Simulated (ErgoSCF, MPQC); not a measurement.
# A workflow on GeH4 (SMILES [H][Ge]([H])([H])[H]), part 2 of 3

MPQC 2.3.1. The steps go on from the part before.

**3. A structure relaxation at MP2/6-31G(d) (spherical functions, hessian update BFGS) (run 2)**

job.in reads:

```
molecule<Molecule>: (
    symmetry = c1
    unit = angstrom
    { atoms geometry } = {
        Ge [ 0.000120     0.000440    -0.000220 ]
        H  [ 0.011480    -0.018150     1.481920 ]
        H  [ 1.394900     0.010030    -0.503500 ]
        H  [ -0.707610     1.213950    -0.473620 ]
        H  [ -0.698890    -1.206270    -0.504580 ]
    }
)
basis<GaussianBasisSet>: (
    name = "6-31G*"
    molecule = $:molecule
    basisdir = "."
    puream = yes
)
mpqc: (
    checkpoint = no
    savestate = no
    restart = no
    do_energy = yes
    do_gradient = no
    optimize = yes
    coor<SymmMolecularCoor>: (
        molecule = $:molecule
        generator<IntCoorGen>: ( molecule = $:molecule )
    )
    mole<MBPT2>: (
        molecule = $:molecule
        basis = $:basis
        memory = 1000000000
        method = mp
        nfzc = 1
        coor = $..:coor
        reference<CLHF>: (
            molecule = $:molecule
            basis = $:basis
            total_charge = 0
            memory = 1000000000
            print_evals = yes
            maxiter = 70
            guess_wavefunction<ExtendedHuckelWfn>: (
                molecule = $:molecule
                total_charge = 0
                multiplicity = 1
                basis<GaussianBasisSet>: (
                    name = "STO-3G"
                    molecule = $:molecule
                )
            )
        )
    )
    opt<QNewtonOpt>: (
        function = $..:mole
        max_iterations = 40
        update<BFGSUpdate>: ()
        convergence<MolEnergyConvergence>: (
            cartesian = yes
            energy = $..:..:mole
        )
    )
)
```

The basis set 6-31G* is read from a file made from the Basis Set Exchange's data (not shown).

Launch:

```console
$ mpqc -o job.out job.in
```

Output:

```text
MPQC: Massively Parallel Quantum Chemistry
                                   Version 2.3.1

  Using IntegralV3 by default for molecular integrals evaluation

  IntCoorGen: generated 10 coordinates.
  Forming optimization coordinates:
    SymmMolecularCoor::form_variable_coordinates()
      expected 9 coordinates
      found 6 variable coordinates
      found 0 constant coordinates

  CLSCF::init: total charge = 0

  docc = [ 18 ]
  nbasis = 40

  Molecular formula H4Ge

  The following keywords in "job.in" were ignored:
    mpqc:mole:reference:guess_wavefunction:multiplicity

  MPQC options:
    matrixkit     = <ReplSCMatrixKit>
    restart       = no
    checkpoint    = no
    savestate     = no
    do_energy     = yes
    do_gradient   = no
    optimize      = yes
    write_pdb     = no
    print_mole    = yes
    print_timings = yes
  Using symmetric orthogonalization.
  n(basis):            40
  Maximum orthogonalization residual = 3.74827
  Minimum orthogonalization residual = 0.033322
  Using symmetric orthogonalization.
  n(basis):            40
  Maximum orthogonalization residual = 3.74827
  Minimum orthogonalization residual = 0.033322

  Entered memgrp based MP2 routine
  Static memory used per node:    35800 Bytes
  Minimum memory required:        286120 Bytes
  Batch size:                     17
   npass  rest  nbasis  nshell  nfuncmax
    1      0     40       20       5
   nocc   nvir   nfzc   nfzv
    18     22     1      0

  SCF::compute: energy accuracy = 1.0000000e-08

  nuclear repulsion energy =   46.9969542011

  integral intermediate storage = 277198 bytes
  integral cache = 999709682 bytes
  Projecting guess wavefunction into the present basis set
      Using symmetric orthogonalization.
      n(basis):            22
      Maximum orthogonalization residual = 1.97912
      Minimum orthogonalization residual = 0.257016
      docc = [ 18]
      socc = [ 0]

      Projecting the guess density.

        The number of electrons in the guess density = 36
        The number of electrons in the projected density = 35.8068

  Beginning iterations.  Basis is 6-31G*.
  iter     1 energy = -2073.5832799037 delta = 2.82736e-01
  iter     2 energy = -2077.1476355820 delta = 6.83683e-02
  iter     3 energy = -2077.3029735641 delta = 2.59750e-02
  iter     4 energy = -2077.3735868292 delta = 9.63042e-03
  iter     5 energy = -2077.3739432513 delta = 1.07142e-03
  iter     6 energy = -2077.3739480392 delta = 2.07089e-04
  iter     7 energy = -2077.3739480887 delta = 3.07928e-05
  iter     8 energy = -2077.3739480771 delta = 3.99027e-06
  iter     9 energy = -2077.3739480915 delta = 1.31278e-06
  iter    10 energy = -2077.3739480915 delta = 2.65245e-08

  A
        1 -405.23335    2.00000
        2  -52.17220    2.00000
        3  -46.26196    2.00000
[... 36 lines of this table left out ...]
       40    3.92088    0.00000

  HOMO is    18   A =  -0.476875
  LUMO is    19   A =   0.163907

  total scf energy = -2077.3739480915

  Size of global distributed array:       3916800 Bytes
  Beginning pass 1
  Begin loop over shells (erep, 1.+2. q.t.)
    working on shell pair (  0   0),  0.000% complete (0 of 210)
    working on shell pair (  6   0), 10.000% complete (21 of 210)
    working on shell pair (  8   6), 20.000% complete (42 of 210)
    working on shell pair ( 10   8), 30.000% complete (63 of 210)
    working on shell pair ( 12   6), 40.000% complete (84 of 210)
    working on shell pair ( 14   0), 50.000% complete (105 of 210)
    working on shell pair ( 15   6), 60.000% complete (126 of 210)
    working on shell pair ( 16  11), 70.000% complete (147 of 210)
    working on shell pair ( 17  15), 80.000% complete (168 of 210)
    working on shell pair ( 18  18), 90.000% complete (189 of 210)
  End of loop over shells
  Begin third q.t.
  End of third q.t.
  Begin fourth q.t.
  End of fourth q.t.
  Begin third and fourth q.b.t.
    working on shell pair (  0   0),  0.000% complete (0 of 210)
    working on shell pair (  6   0), 10.000% complete (21 of 210)
    working on shell pair (  8   6), 20.000% complete (42 of 210)
    working on shell pair ( 10   8), 30.000% complete (63 of 210)
    working on shell pair ( 12   6), 40.000% complete (84 of 210)
    working on shell pair ( 14   0), 50.000% complete (105 of 210)
    working on shell pair ( 15   6), 60.000% complete (126 of 210)
    working on shell pair ( 16  11), 70.000% complete (147 of 210)
    working on shell pair ( 17  15), 80.000% complete (168 of 210)
    working on shell pair ( 18  18), 90.000% complete (189 of 210)
  End of third and fourth q.b.t.
  Done with pass 1

  Largest first order coefficients (unique):
     1  -0.02273205 16   A 16   A -> 26   A 26   A (+-+-)
     2  -0.02255127 17   A 17   A -> 25   A 25   A (+-+-)
     3  -0.02173575 18   A 18   A -> 24   A 24   A (+-+-)
     4  -0.02048610 18   A 18   A -> 28   A 28   A (+-+-)
     5  -0.01944583 16   A 16   A -> 23   A 23   A (+-+-)
     6  -0.01932968 18   A 18   A -> 23   A 23   A (+-+-)
     7  -0.01906107 17   A 17   A -> 23   A 23   A (+-+-)
     8  -0.01865271 16   A 16   A -> 27   A 27   A (+-+-)
     9  -0.01773037 13   A 13   A -> 36   A 36   A (+-+-)
    10  -0.01773029 14   A 14   A -> 37   A 37   A (+-+-)

  RHF energy [au]:                   -2077.373948091510
  MP2 correlation energy [au]:         -0.284207441406
  MP2 energy [au]:                   -2077.658155532916

  D1(MP2)                =   0.01626370
  S2 matrix 1-norm       =   0.02244977
  S2 matrix inf-norm     =   0.03655541
  S2 diagnostic          =   0.00593926

[... 63 lines left out ...]
  nuclear repulsion energy =   46.1207810084
[... 8 lines left out ...]
  iter     1 energy = -2077.3760938893 delta = 2.84457e-01
  iter     2 energy = -2077.3773670906 delta = 2.50389e-03
  iter     3 energy = -2077.3773939513 delta = 3.78851e-04
  iter     4 energy = -2077.3773947371 delta = 8.28986e-05
  iter     5 energy = -2077.3773949914 delta = 3.82875e-05
  iter     6 energy = -2077.3773949890 delta = 7.93723e-06
  iter     7 energy = -2077.3773949891 delta = 6.56783e-07
  iter     8 energy = -2077.3773949891 delta = 9.47585e-08
  iter     9 energy = -2077.3773949891 delta = 1.33175e-08
[... 11 lines left out ...]
  total scf energy = -2077.3773949891
[... 117 lines left out ...]
  nuclear repulsion energy =   45.3833120676
[... 8 lines left out ...]
  iter     1 energy = -2077.3774456782 delta = 2.84318e-01
  iter     2 energy = -2077.3783691327 delta = 2.12771e-03
  iter     3 energy = -2077.3783891405 delta = 3.21989e-04
  iter     4 energy = -2077.3783895901 delta = 7.22407e-05
  iter     5 energy = -2077.3783897861 delta = 3.31264e-05
  iter     6 energy = -2077.3783897822 delta = 7.29020e-06
  iter     7 energy = -2077.3783897827 delta = 5.64076e-07
  iter     8 energy = -2077.3783897828 delta = 7.12113e-08
[... 11 lines left out ...]
  total scf energy = -2077.3783897828
[... 117 lines left out ...]
  nuclear repulsion energy =   45.2973081577
[... 8 lines left out ...]
  iter     1 energy = -2077.3783104121 delta = 2.84156e-01
  iter     2 energy = -2077.3783924490 delta = 2.53892e-04
  iter     3 energy = -2077.3783927693 delta = 3.48976e-05
  iter     4 energy = -2077.3783927579 delta = 9.13165e-06
  iter     5 energy = -2077.3783927627 delta = 2.43595e-06
  iter     6 energy = -2077.3783927630 delta = 1.49088e-06
  iter     7 energy = -2077.3783927602 delta = 5.58708e-08
[... 11 lines left out ...]
  total scf energy = -2077.3783927602
[... 117 lines left out ...]
  nuclear repulsion energy =   45.2920459172
[... 8 lines left out ...]
  iter     1 energy = -2077.3783219881 delta = 2.84137e-01
  iter     2 energy = -2077.3783921325 delta = 2.72563e-05
  iter     3 energy = -2077.3783921716 delta = 1.10762e-05
  iter     4 energy = -2077.3783921754 delta = 8.42672e-06
  iter     5 energy = -2077.3783921796 delta = 5.67676e-07
  iter     6 energy = -2077.3783921796 delta = 2.46377e-07
  iter     7 energy = -2077.3783921796 delta = 5.41790e-08
[... 11 lines left out ...]
  total scf energy = -2077.3783921796
[... 33 lines left out ...]
  Largest first order coefficients (unique):
     1  -0.02139152 16   A 16   A -> 26   A 26   A (+-+-)
     2  -0.02130924 17   A 17   A -> 25   A 25   A (+-+-)
     3  -0.02111689 18   A 18   A -> 24   A 24   A (+-+-)
     4  -0.02029650 18   A 18   A -> 28   A 28   A (+-+-)
     5  -0.01944993 16   A 16   A -> 27   A 27   A (+-+-)
     6  -0.01886074 17   A 17   A -> 23   A 23   A (+-+-)
     7  -0.01885480 16   A 16   A -> 23   A 23   A (+-+-)
     8  -0.01885049 18   A 18   A -> 23   A 23   A (+-+-)
     9  -0.01788916 13   A 13   A -> 36   A 36   A (+-+-)
    10  -0.01788908 14   A 14   A -> 37   A 37   A (+-+-)

  RHF energy [au]:                   -2077.378392179608
  MP2 correlation energy [au]:         -0.284218096649
  MP2 energy [au]:                   -2077.662610276257

  D1(MP2)                =   0.01595693
  S2 matrix 1-norm       =   0.01875845
  S2 matrix inf-norm     =   0.03350977
  S2 diagnostic          =   0.00587418

  Largest S2 values (unique determinants):
     1  -0.01121180   14   A ->   27   A
     2   0.01121091   13   A ->   28   A
     3   0.01004698   18   A ->   19   A
     4  -0.01002343   17   A ->   20   A
     5  -0.01001294   16   A ->   21   A
     6  -0.00854793   12   A ->   31   A
     7   0.00790891   11   A ->   30   A
     8   0.00768046   10   A ->   29   A
     9  -0.00530551   12   A ->   21   A
    10  -0.00498997   11   A ->   20   A

  D2(MP1) =   0.09736979

  CPHF: iter =  1 rms(P) = 0.0013352030 eps = 0.0000000100
  CPHF: iter =  2 rms(P) = 0.0002117580 eps = 0.0000000100
  CPHF: iter =  3 rms(P) = 0.0000125795 eps = 0.0000000100
  CPHF: iter =  4 rms(P) = 0.0000007689 eps = 0.0000000100
  CPHF: iter =  5 rms(P) = 0.0000000567 eps = 0.0000000100
  CPHF: iter =  6 rms(P) = 0.0000000064 eps = 0.0000000100

  Total MP2 gradient [au]:
       1  Ge   0.0000001019   0.0000176054  -0.0000161970
       2   H   0.0000580008   0.0000382850  -0.0000261510
       3   H   0.0000202966  -0.0000365283   0.0000686623
[... 4 lines of this table left out ...]
  Max Displacement :   0.0000373377   0.0001000000  yes
  Gradient*Displace:   0.0000000013   0.0001000000  yes

  All convergence criteria have been met.
  The optimization has converged.

  Value of the MolecularEnergy: -2077.6626102763

  MBPT2:
    Function Parameters:
      value_accuracy    = 3.634369e-07 (1.000000e-06) (computed)
      gradient_accuracy = 0.000000e+00 (6.260194e-07) (computed)
      hessian_accuracy  = 0.000000e+00 (1.000000e-04)

    Molecular Coordinates:
      IntMolecularCoor Parameters:
        update_bmat = no
        scale_bonds = 1
        scale_bends = 1
        scale_tors = 1
        scale_outs = 1
        symmetry_tolerance = 1.000000e-05
        simple_tolerance = 1.000000e-03
        coordinate_tolerance = 1.000000e-07
        have_fixed_values = 0
        max_update_steps = 100
        max_update_disp = 0.500000
        have_fixed_values = 0

      Molecular formula: H4Ge
      molecule<Molecule>: (
        symmetry = c1
        unit = "angstrom"
        {  n atoms                        geometry                     }={
           1    Ge [   -0.0000613890     0.0000071083    -0.0001839440]
           2     H [    0.0121462252    -0.0185903367     1.5380386021]
           3     H [    1.4469806895     0.0106548047    -0.5223998201]
           4     H [   -0.7338987476     1.2596990572    -0.4915552555]
           5     H [   -0.7251667781    -1.2517706335    -0.5238995825]
        }
      )
      Atomic Masses:
         73.92118    1.00783    1.00783    1.00783    1.00783

      Bonds:
        STRE       s1     1.53838    1    2         Ge-H
        STRE       s2     1.53843    1    3         Ge-H
        STRE       s3     1.53844    1    4         Ge-H
        STRE       s4     1.53851    1    5         Ge-H
      Bends:
        BEND       b1   109.39218    2    1    3      H-Ge-H
        BEND       b2   109.45382    2    1    4      H-Ge-H
        BEND       b3   109.54712    3    1    4      H-Ge-H
        BEND       b4   109.52837    2    1    5      H-Ge-H
        BEND       b5   109.47467    3    1    5      H-Ge-H
        BEND       b6   109.43120    4    1    5      H-Ge-H

      SymmMolecularCoor Parameters:
        change_coordinates = no
        transform_hessian = yes
        max_kappa2 = 10.000000

    Electronic basis:
      GaussianBasisSet:
        nbasis = 40
        nshell = 20
        nprim  = 59
        name = "6-31G*"
    Reference Wavefunction:
      Function Parameters:
        value_accuracy    = 3.634369e-09 (1.000000e-08) (computed)
        gradient_accuracy = 0.000000e+00 (1.000000e-06)
        hessian_accuracy  = 0.000000e+00 (1.000000e-04)

      Molecule:
        Molecular formula: H4Ge
        molecule<Molecule>: (
          symmetry = c1
          unit = "angstrom"
          {  n atoms                        geometry                     }={
             1    Ge [   -0.0000613890     0.0000071083    -0.0001839440]
             2     H [    0.0121462252    -0.0185903367     1.5380386021]
             3     H [    1.4469806895     0.0106548047    -0.5223998201]
             4     H [   -0.7338987476     1.2596990572    -0.4915552555]
             5     H [   -0.7251667781    -1.2517706335    -0.5238995825]
          }
        )
        Atomic Masses:
           73.92118    1.00783    1.00783    1.00783    1.00783

      Electronic basis:
        GaussianBasisSet:
          nbasis = 40
          nshell = 20
          nprim  = 59
          name = "6-31G*"
      SCF Parameters:
        maxiter = 70
        density_reset_frequency = 10
        level_shift = 0.000000

      CLSCF Parameters:
        charge = 0
        ndocc = 18
        docc = [ 18 ]

                                         CPU  Wall
mpqc:                                  27.03 27.06
  calc:                                27.01 27.04
    mp2-mem:                           26.99 27.02
      Laj:                              1.52  1.52
        make_gmat for Laj:              1.48  1.48
          gmat:                         1.48  1.48
      Pab and Wab:                      0.00  0.00
      Pkj and Wkj:                      1.62  1.62
        make_gmat for Wkj:              1.30  1.30
          gmat:                         1.30  1.30
      cphf:                             7.75  7.75
        gmat:                           7.74  7.74
      hcore contrib.:                   0.06  0.06
      mp2 passes:                       7.91  7.91
        1. q.b.t.:                      0.04  0.04
        2. q.b.t.:                      0.05  0.05
[... 5 lines of this table left out ...]
        Waj and Laj:                    0.05  0.05
        compute ecorr:                  0.01  0.01
        divide (ia|jb)'s:               0.00  0.00
        erep+1.qt+2.qt:                 3.28  3.28
      overlap contrib.:                 0.01  0.01
      sep 2PDM contrib.:                1.57  1.57
      vector:                           6.18  6.21
        density:                        0.00  0.00
[... 4 lines of this table left out ...]
          ao_gmat:                      5.93  5.96
          init pmax:                    0.00  0.00
          local data:                   0.00  0.00
          setup:                        0.00  0.00
          sum:                          0.00  0.00
          symm:                         0.01  0.01
  input:                                0.02  0.02
```

Run time: 27 s. Hardware: 1 thread of Arm Neoverse N1, shared host; peak memory 0.14 GiB.

Steps, from the record of the run:

| step | energy from the first frame kept (eV) | largest force (eV/Å) |
| --- | --- | --- |
| 0 | 0.0000 | 1.1387 |
| 1 | -0.0927 | 0.5312 |
| 2 | -0.1209 | 0.0579 |
| 3 | -0.1212 | 0.0058 |
| 4 | -0.1212 | 0.0041 |

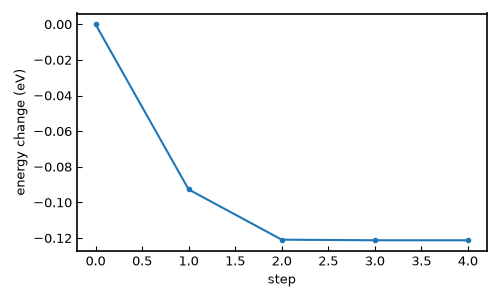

Energy along the run.

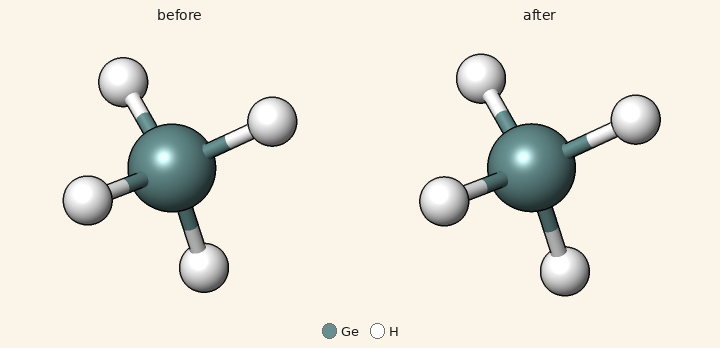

Before and after, at one scale.

After the run. Bond lengths: Ge1–H2 1.538 Å, Ge1–H3 1.538 Å, Ge1–H4 1.538 Å, Ge1–H5 1.539 Å. Angles: H2–Ge1–H3 109.4°, H2–Ge1–H4 109.5°, H2–Ge1–H5 109.5°, H3–Ge1–H4 109.5°, H3–Ge1–H5 109.5°, H4–Ge1–H5 109.4°.

(Part 2 of 3 ends here.)
